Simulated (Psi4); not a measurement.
**SnCl4 (SMILES [Cl][Sn]([Cl])([Cl])[Cl]): TPSSh/def2-SVP (core potential)**

Aim: the energy change on altering one bond length of SnCl4 at TPSSh/def2-SVP (core potential), from 2 runs. 

Program for the calculation: Psi4 1.11.

**What is known from experiment.**

Photoelectron spectroscopy of the gas gives a vertical ionisation energy of 12.13 ± 0.02 eV for the 1t₁ orbital, which is a chlorine lone-pair level by symmetry, and an adiabatic value of 11.88 ± 0.05 eV [1]. The vertical energies of the deeper 2t₂ and 2a₁ orbitals are 14.29 ± 0.01 and 17.36 ± 0.05 eV [1]. The vertical values correspond to a cation held at the geometry of the neutral molecule, the adiabatic one to a relaxed cation.

Vibrational spectroscopy of the gas places the symmetric stretch ν₁ (A₁) at 369.1 cm⁻¹ and the antisymmetric stretch ν₃ (F₂) at 408.2 cm⁻¹, with the bends ν₂ (E) at 95.2 cm⁻¹ and ν₄ (F₂) at 126.1 cm⁻¹ [4]. Anharmonicity puts observed stretching fundamentals slightly below harmonic wavenumbers. The choice of chlorine isotope matters more: only chlorine moves in ν₁, so replacing all ³⁵Cl by ³⁷Cl lowers it by about 10 cm⁻¹.

Gas-phase structural work gives an Sn–Cl bond length of 2.281 Å [2], which fixes the whole geometry of the tetrahedral molecule. Vibrational averaging tends to make a measured bond length slightly longer than the equilibrium distance found by minimising the energy.

Compiled thermochemistry gives a standard enthalpy of formation from the elements of −471.5 kJ/mol [3]. This refers to the gaseous molecule and not to the liquid, the usual form of the compound at room temperature, whose enthalpy of formation is more negative.

Sources

[1] a printed reference work, on photoelectron ionization energies of small inorganic molecules
[2] a printed reference work, on bond lengths and angles of gas-phase molecules
[3] a printed reference work, on standard thermochemical data of inorganic compounds
[4] a printed reference work, on vibrational frequencies of tetrahedral halogeno compounds

The runs below aren't set against these values.

## 1. Starting point

SnCl4: 5 atoms, total charge 0, spin state singlet. As SMILES, `[Cl][Sn]([Cl])([Cl])[Cl]`. The coordinates come from a PBE0-D4/def2-TZVP relaxation.

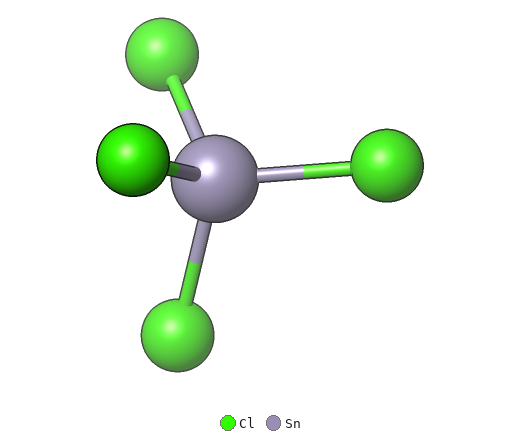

The structure, seen from a chosen angle (chlorine green, tin purple).

## 2. Energy and gradient at TPSSh/def2-SVP (core potential)

Input file calc.in:

```
memory 2.2 GB

molecule {
  Cl    -1.096620    -0.161700     2.000940
  Sn    -0.000010     0.000000    -0.000030
  Cl     1.898840    -1.273760     0.066050
  Cl    -1.361990    -0.748170    -1.678550
  Cl     0.559780     2.183620    -0.388420
  symmetry c1
  no_reorient
  no_com
}

set {
  puream               true
  e_convergence        1e-09
  d_convergence        1e-08
  scf_type             pk
  dft_radial_points    99
  dft_spherical_points 590
}

E, wfn = gradient('tpssh/def2-SVP', return_wfn=True)
oeprop(wfn, 'WIBERG_LOWDIN_INDICES', 'MULLIKEN_CHARGES', 'LOWDIN_CHARGES', title='TPSSH')
```

On the command line:

```bash
$ psi4 -n 1 calc.in calc.out
```

calc.out (excerpt; [...] marks lines left out):

```text
[...]
    !!!  WARNING: ECP capability is in beta. Please check occupations closely.  !!!
[...]
  Running in c1 symmetry.
[...]
  Nuclear repulsion =  591.733398551291771
[...]
  Multiplicity = 1
[...]
  Nalpha       = 45
  Nbeta        = 45
[...]
    Number of basis functions: 98
[...]
   @RKS iter   1: -2054.61181780620745   -9.99794e-01   3.89182e-03 DIIS/ADIIS
[...]
   @RKS iter  10: -2054.67863249630136   -3.63798e-12   8.99657e-10 DIIS
[...]
    Orbital Energies [Eh]
    ---------------------
    Doubly Occupied:
       1A   -101.379165     2A   -101.379099     3A   -101.379094
       4A   -101.379088     5A     -9.405459     6A     -9.405425
       7A     -9.405420     8A     -9.405414     9A     -7.159520
      10A     -7.159507    11A     -7.159503    12A     -7.159495
      13A     -7.151388    14A     -7.151385    15A     -7.151382
      16A     -7.151368    17A     -7.151367    18A     -7.151364
      19A     -7.151360    20A     -7.151358    21A     -5.128085
      22A     -3.482184    23A     -3.482184    24A     -3.482184
      25A     -1.093521    26A     -1.093519    27A     -1.093518
      28A     -1.086583    29A     -1.086583    30A     -0.841109
      31A     -0.807514    32A     -0.807506    33A     -0.807502
      34A     -0.525657    35A     -0.408158    36A     -0.408154
[...]
  @RKS Final Energy: -2054.67863249630136
   => Energetics <=
    Nuclear Repulsion Energy =            591.7333985512917707
    One-Electron Energy =               -4096.8204575286199542
    Two-Electron Energy =                1568.8433345972612187
    DFT Exchange-Correlation Energy =    -118.4349081162346522
    Empirical Dispersion Energy =           0.0000000000000000
    VV10 Nonlocal Energy =                  0.0000000000000000
    Total Energy =                      -2054.6786324963013612
[...]
 Multipole Moments:
 ------------------------------------------------------------------------------------
     Multipole            Electronic (a.u.)      Nuclear  (a.u.)        Total (a.u.)
 ------------------------------------------------------------------------------------
 L = 1.  Multiply by 2.5417464519 to convert [e a0] to [Debye]
 Dipole X            :          0.0000473           -0.0000945           -0.0000472
 Dipole Y            :          0.0003313           -0.0003213            0.0000101
 Dipole Z            :          0.0004277           -0.0006047           -0.0001770
 Magnitude           :                                                    0.0001835
[...]
  -Total Gradient:
     Atom            X                  Y                   Z
    ------   -----------------  -----------------  -----------------
       1        0.006668141737     0.000983067844    -0.012163656520
       2       -0.000007092104     0.000002591488    -0.000030272522
       3       -0.011559469964     0.007752092153    -0.000390189512
       4        0.008312127886     0.004562693174     0.010220990791
       5       -0.003400302112    -0.013300014735     0.002362180401
[...]
  Mulliken Charges: (a.u.)
   Center  Symbol    Alpha    Beta     Spin     Total
       1    CL     8.60877  8.60877  0.00000 -0.21753
       2    SN    10.56497 10.56497  0.00000  0.87007
       3    CL     8.60876  8.60876  0.00000 -0.21752
       4    CL     8.60875  8.60875  0.00000 -0.21750
       5    CL     8.60876  8.60876  0.00000 -0.21752
   Total alpha = 45.00000, Total beta = 45.00000, Total charge =  0.00000
  Lowdin Charges: (a.u.)
   Center  Symbol    Alpha    Beta     Spin     Total
       1    CL     8.51046  8.51046  0.00000 -0.02092
[...]
```

Wall time 30 s (1 thread of AMD EPYC 7R43 (Zen 3), shared host); peak memory 0.99 GiB.

## 3. The distorted shape

Input file run.py:

```python
import psi4

psi4.set_memory(2200000000)
psi4.set_num_threads(1)
psi4.set_output_file('run.log', False)

molecule = psi4.geometry("""
0 1
Cl    -0.415626     0.212387     2.840205
Sn     0.680984     0.374087     0.839235
Cl     2.579834    -0.899673     0.905315
Cl    -1.361990    -0.748170    -1.678550
Cl     1.240774     2.557707     0.450845
symmetry c1
no_reorient
no_com
""")

psi4.set_options({
    'puream': True,
    'e_convergence': 1e-09,
    'd_convergence': 1e-08,
    'scf_type': 'pk',
    'dft_radial_points': 99,
    'dft_spherical_points': 590,
})

E, wfn = psi4.gradient('tpssh/def2-SVP', return_wfn=True)
print('gradient / Eh bohr^-1')
print(E.np.round(6))
print(f'energy = {wfn.energy():.10f} Eh')
```

On the command line:

```bash
$ python run.py
```

run.log (excerpt; [...] marks lines left out):

```text
[...]
    !!!  WARNING: ECP capability is in beta. Please check occupations closely.  !!!
[...]
  Running in c1 symmetry.
[...]
  Nuclear repulsion =  537.359501363534491
[...]
  Multiplicity = 1
[...]
  Nalpha       = 45
  Nbeta        = 45
[...]
    Number of basis functions: 98
[...]
   @RKS iter   1: -2054.48818640401169   -1.15291e+00   4.10475e-03 ADIIS/DIIS
[...]
   @RKS iter  13: -2054.58791716490532   -1.86446e-11   3.58584e-09 DIIS
[...]
  @RKS Final Energy: -2054.58791716490532
   => Energetics <=
    Nuclear Repulsion Energy =            537.3595013635344912
    One-Electron Energy =               -3987.7793082208854685
    Two-Electron Energy =                1514.1578566882087671
    DFT Exchange-Correlation Energy =    -118.3259669957631530
    Empirical Dispersion Energy =           0.0000000000000000
    VV10 Nonlocal Energy =                  0.0000000000000000
    Total Energy =                      -2054.5879171649053205
[...]
 Multipole Moments:
 ------------------------------------------------------------------------------------
     Multipole            Electronic (a.u.)      Nuclear  (a.u.)        Total (a.u.)
 ------------------------------------------------------------------------------------
 L = 1.  Multiply by 2.5417464519 to convert [e a0] to [Debye]
 Dipole X            :        -93.1119986           93.9430327            0.8310341
 Dipole Y            :        -51.1484440           51.6049831            0.4565390
 Dipole Z            :       -114.7519192          115.7760080            1.0240888
 Magnitude           :                                                    1.3956373
[...]
  -Total Gradient:
     Atom            X                  Y                   Z
    ------   -----------------  -----------------  -----------------
       1        0.008422196236     0.001783027779    -0.011343684551
       2        0.028752157474     0.015805375652     0.035427234513
       3       -0.010976136795     0.008992516894     0.001195408758
       4       -0.023885276805    -0.013121054374    -0.029436534130
       5       -0.002315127773    -0.013442087821     0.004114181461
[...]
```

Standard output:

```text
gradient / Eh bohr^-1
[[ 0.008422  0.001783 -0.011344]
 [ 0.028752  0.015805  0.035427]
 [-0.010976  0.008993  0.001195]
 [-0.023885 -0.013121 -0.029437]
 [-0.002315 -0.013442  0.004114]]
energy = -2054.5879171649 Eh
```

It took 34 s on 1 thread of AMD EPYC 7R43 (Zen 3), shared host; peak memory 0.94 GiB.

## 4. Outcome

Level: TPSSh/def2-SVP (core potential).

| quantity | value |
| --- | --- |
| first shape: total energy | -2054.67863 Eh |
| first shape: dipole moment | 0.00 D |
| first shape: HOMO energy | -8.91 eV |
| first shape: LUMO energy | -3.58 eV |
| first shape: HOMO–LUMO gap | 5.33 eV |
| first shape: largest force on an atom | 0.717 eV/Å |
| distorted shape: total energy | -2054.58792 Eh |
| distorted shape: dipole moment | 3.55 D |
| distorted shape: HOMO energy | -7.17 eV |
| distorted shape: LUMO energy | -5.88 eV |
| distorted shape: HOMO–LUMO gap | 1.29 eV |
| distorted shape: largest force on an atom | 2.483 eV/Å |
| energy change with the Sn2–Cl4 bond stretched from 2.287 to 3.431 Å | 2.468 eV |

What this shows: With the Sn2–Cl4 bond stretched from 2.287 to 3.431 Å the energy rises by 2.47 eV (57 kcal/mol). The first shape isn't relaxed at this level, so the change isn't measured from a minimum. A restricted reference can't describe the breaking bond well at this length. The largest force (first shape) is 0.72 eV/Å: the shape isn't a stationary point for this species at this level. Mulliken charges (first shape) run from -0.22 on Cl1 to +0.87 on Sn2.
